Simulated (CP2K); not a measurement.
# HI (hydrogen iodide) at GFN2-xTB

Aim: the vertical electron affinity of HI (hydrogen iodide) at GFN2-xTB, from 2 runs. 

The calculation is run with CP2K 2026.2.

10 further runs of the same task are left out: 8 that didn't finish, 2 set aside as unsound or not needed.

**What is known from experiment.**

Hydrogen iodide is a heteronuclear diatomic molecule, described here as a gas by values taken from reference works.

The equilibrium H–I distance from microwave spectroscopy is $1.6090$ Å [9]. Other compilations give $1.608$ Å for the vapour [8] and $1.61$ Å, the latter resting mainly on molecular spectroscopy [7].

Infrared spectroscopy of the vapour places the H–I stretch at $2230\ \mathrm{cm^{-1}}$ [8]. The harmonic stretching constant, from a compilation of 1950, is $2309.53\ \mathrm{cm^{-1}}$ [15]. These are different quantities: anharmonicity puts the observed transition about $80\ \mathrm{cm^{-1}}$ below the harmonic constant, and it is the latter that corresponds to a frequency obtained from the curvature of the potential at its minimum.

For dissociation into gaseous hydrogen and iodine atoms at $298$ K, compiled thermochemical data give $71.3\ \mathrm{kcal\,mol^{-1}}$ [1]. A bond enthalpy at the same temperature, compiled from spectroscopic or mass-spectrometric work, is $71.4 \pm 0.2\ \mathrm{kcal\,mol^{-1}}$ [2], and a further tabulated bond energy is $70.5\ \mathrm{kcal\,mol^{-1}}$ [3]. Relative to a static well depth computed without spin–orbit coupling, the dissociation enthalpy at $298$ K is lowered by roughly $7\ \mathrm{kcal\,mol^{-1}}$ through the spin–orbit stabilisation of the free iodine atom and by roughly $3\ \mathrm{kcal\,mol^{-1}}$ through zero-point motion, while thermal terms raise it by roughly $1\ \mathrm{kcal\,mol^{-1}}$.

The enthalpy of formation of the gas from the elements, with solid iodine as the reference state, is positive. Values at $298$ K are $25.94\ \mathrm{kJ\,mol^{-1}}$ [4] and $25.9\ \mathrm{kJ\,mol^{-1}}$ [5]; another compilation gives a standard value of $26.50 \pm 0.1\ \mathrm{kJ\,mol^{-1}}$ [6]. The difference of about $0.6\ \mathrm{kJ\,mol^{-1}}$ exceeds the uncertainty quoted with the last figure, which is the one to prefer; the two lower values are outdated.

The electric dipole moment is small, with listed magnitudes of $0.45$ D [10] and $0.44$ D [12]. A value in SI units, $1.47 \times 10^{-30}\ \mathrm{C\,m}$ [11], also corresponds to $0.44$ D.

The mean polarisability, expressed as a volume, is $5.45$ Å$^3$ in one compilation [11] and $5.40$ Å$^3$ in an older one [13]. Molar refraction gives $5.12$ Å$^3$ [14], an older value that is somewhat low.

In the deuterated molecule DI, the nuclear quadrupole coupling of $^{127}\mathrm{I}$ has an absolute value of $1823$ MHz [16].

Sources

[1] a printed reference work, on bond dissociation energies of gaseous molecules
[2] a printed reference work, on ionic radii and diatomic bond strengths tables
[3] a printed reference work, on bond properties of heteronuclear diatomic molecules
[4] a printed reference work, on standard thermodynamic data of elements and compounds
[5] a printed reference work, on standard enthalpies of formation of common compounds
[6] a printed reference work, on standard thermodynamic data of inorganic substances
[7] a printed reference work, on bond energies and bond lengths of simple molecules
[8] a printed reference work, on XH stretching frequencies of simple hydrides
[9] a printed reference work, on bond lengths and angles of gas-phase inorganic molecules
[10] a printed reference work, on molecular shape, bond polarity and dipole moments
[11] a printed reference work, on molecular dipole moments, polarizabilities and electron affinities
[12] a printed reference work, on bond lengths and dipole moments of small molecules
[13] a printed reference work, on heats of formation and intermolecular forces of molecules
[14] a printed reference work, on dipole moments and polarizabilities of small molecules
[15] a printed reference work, on vibrational spectra and constants of diatomic molecules
[16] a printed reference work, on nuclear quadrupole coupling in diatomic halides

This is context; the session makes no direct comparison.

**1. Starting point**

HI has 2 atoms, charge 0, and is taken as a singlet. SMILES: `I`. The shape is that of a PBE0-D4/def2-TZVP optimisation.

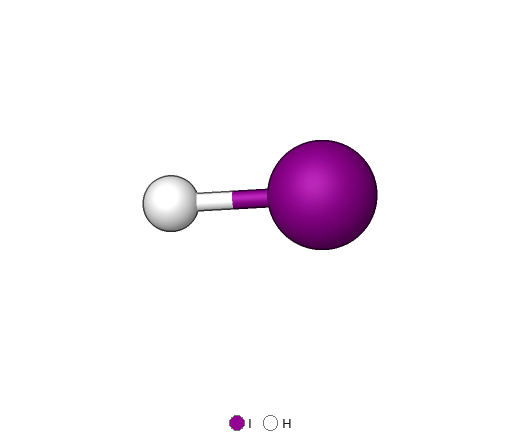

The structure, seen from a chosen angle (iodine purple, hydrogen white).

**2. The energy at GFN2-xTB**

calc.inp reads:

```
&FORCE_EVAL
  METHOD QUICKSTEP
  &DFT
    CHARGE 0
    MULTIPLICITY 1
    &QS
      METHOD XTB
      EPS_DEFAULT 1.0E-10
      &XTB
        GFN_TYPE TBLITE
        &TBLITE
          METHOD GFN2
        &END
        CHECK_ATOMIC_CHARGES F
      &END
    &END
    &POISSON
      PERIODIC NONE
      POISSON_SOLVER ANALYTIC
    &END
    &SCF
      SCF_GUESS ATOMIC
      EPS_SCF 1.0E-07
      MAX_SCF 150
      ADDED_MOS 2
      &DIAGONALIZATION
        ALGORITHM STANDARD
      &END
      &MIXING
        METHOD DIRECT_P_MIXING
        ALPHA 0.4
      &END
      &SMEAR ON
        METHOD FERMI_DIRAC
        ELECTRONIC_TEMPERATURE [K] 300
      &END
    &END
    &PRINT
      &MOMENTS
        PERIODIC F
        REFERENCE COM
        MAX_MOMENT 1
      &END
      &MO ON
        ENERGIES T
        OCCUPATION_NUMBERS T
        NDIGITS 6
        &EACH
          QS_SCF 0
        &END
        ADD_LAST NUMERIC
      &END
      &HIRSHFELD OFF
      &END
    &END
  &END
  &SUBSYS
    &CELL
      ABC [angstrom] 9.4 8.5 8.7
      PERIODIC NONE
    &END
    &COORD
      I     -0.683900     0.245800    -0.346200
      H      0.683900    -0.245800     0.346200
    &END
    &TOPOLOGY
      &CENTER_COORDINATES
      &END
    &END
  &END
&END
&GLOBAL
  PROJECT calc
  RUN_TYPE ENERGY
  PRINT_LEVEL MEDIUM
&END
```

Started as:

```bash
$ OMP_NUM_THREADS=1 cp2k.psmp calc.inp > calc.out
```

Log:

```text
CP2K| version string:                                       CP2K version 2026.2
[...]
 GLOBAL| Method name                                                        CP2K
[...]
 GLOBAL| Run type                                                         ENERGY
[...]
                             - Atoms:                                          2
[...]
                             - Spherical basis functions:                     10
[...]
 Number of electrons:                                                          8
[...]
  *** SCF run converged in    10 steps ***
[...]
  Fermi energy:                                                -0.23208774013924
[...]
 TB_DIPOLE| Moment [Debye]          1.22169541      -0.43908865       0.61843976
 TB_DIPOLE| Derivative [a.u.]       0.00000000       0.00000000       0.00000000
[...]
 ENERGY| Total FORCE_EVAL ( QS ) energy [hartree]             -4.324456673148692
[...]
```

Run time: 0.22 s. Hardware: 1 thread of Arm Neoverse V2, shared host.

**3. The doublet anion at the same level**

molecule.inp reads:

```
&GLOBAL
  PROJECT molecule
  RUN_TYPE ENERGY
  PRINT_LEVEL MEDIUM
&END GLOBAL

&FORCE_EVAL
  METHOD QS
  &DFT
    CHARGE -1
    MULTIPLICITY 2
    UKS T
    &QS
      METHOD XTB
      EPS_DEFAULT 1.0E-10
      &XTB
        GFN_TYPE TBLITE
        &TBLITE
          METHOD GFN2
        &END TBLITE
        CHECK_ATOMIC_CHARGES F
      &END XTB
    &END QS
    # isolated system
    &POISSON
      PERIODIC NONE
      POISSON_SOLVER ANALYTIC
    &END POISSON
    &SCF
      SCF_GUESS ATOMIC
      EPS_SCF 1.0E-07
      MAX_SCF 150
      ADDED_MOS 2
      &DIAGONALIZATION
        ALGORITHM STANDARD
      &END DIAGONALIZATION
      &MIXING
        METHOD DIRECT_P_MIXING
        ALPHA 0.4
      &END MIXING
      &SMEAR ON
        METHOD FERMI_DIRAC
        ELECTRONIC_TEMPERATURE [K] 300
        FIXED_MAGNETIC_MOMENT 1.0
      &END SMEAR
    &END SCF
    &PRINT
      &MOMENTS
        PERIODIC F
        REFERENCE COM
        MAX_MOMENT 1
      &END MOMENTS
      &MO ON
        ENERGIES T
        OCCUPATION_NUMBERS T
        NDIGITS 6
        &EACH
          QS_SCF 0
        &END EACH
        ADD_LAST NUMERIC
      &END MO
      &HIRSHFELD OFF
      &END HIRSHFELD
    &END PRINT
  &END DFT
  # structure
  &SUBSYS
    &CELL
      ABC [angstrom] 9.4 8.5 8.7
      PERIODIC NONE
    &END CELL
    &COORD
      I     -0.683900     0.245800    -0.346200
      H      0.683900    -0.245800     0.346200
    &END COORD
    &TOPOLOGY
      &CENTER_COORDINATES
      &END CENTER_COORDINATES
    &END TOPOLOGY
  &END SUBSYS
&END FORCE_EVAL
```

Started as:

```bash
$ OMP_NUM_THREADS=1 cp2k.psmp -i molecule.inp -o molecule.out
```

Log:

```text
CP2K| version string:                                       CP2K version 2026.2
[...]
 GLOBAL| Method name                                                        CP2K
[...]
 GLOBAL| Run type                                                         ENERGY
[...]
                             - Atoms:                                          2
[...]
                             - Spherical basis functions:                     10
[...]
 Number of electrons:                                                          5
[...]
  *** SCF run converged in    12 steps ***
[...]
  Fermi energy:                                                 0.23209747659418
[...]
 TB_DIPOLE| Moment [Debye]         -1.67526845       0.60210701      -0.84804495
 TB_DIPOLE| Derivative [a.u.]       0.00000000       0.00000000       0.00000000
[...]
 ENERGY| Total FORCE_EVAL ( QS ) energy [hartree]             -4.358408821032470
[...]
```

Run time: 0.22 s. Hardware: 1 thread of Arm Neoverse V2, shared host.

**4. Results**

At GFN2-xTB:

| quantity | value |
| --- | --- |
| singlet HI: total energy | -4.32446 Eh |
| singlet HI: dipole moment (from atomic charges alone) | 1.44 D |
| singlet HI: HOMO energy | -11.51 eV |
| singlet HI: LUMO energy | -5.40 eV |
| singlet HI: HOMO–LUMO gap | 6.11 eV |
| doublet anion: total energy | -4.35841 Eh |
| doublet anion: HOMO energy (highest over α and β) | 3.45 eV |
| doublet anion: LUMO energy (lowest over α and β) | 4.16 eV |
| vertical electron affinity (to the doublet anion) | 0.924 eV |

In words: At fixed nuclei the extra electron is bound by 0.92 eV (21.3 kcal/mol). A minimal valence basis can't be trusted even for the sign of an electron affinity. No empirical shift is applied, and without it xTB methods put this difference several eV too high. The dipole (singlet HI) comes from point charges on the atoms alone, without atomic dipoles, so it is partial. The HOMO (doublet anion) lies at positive energy, 3.45 eV: the electron is unbound at this level or held by a compact basis; values depend on the basis.
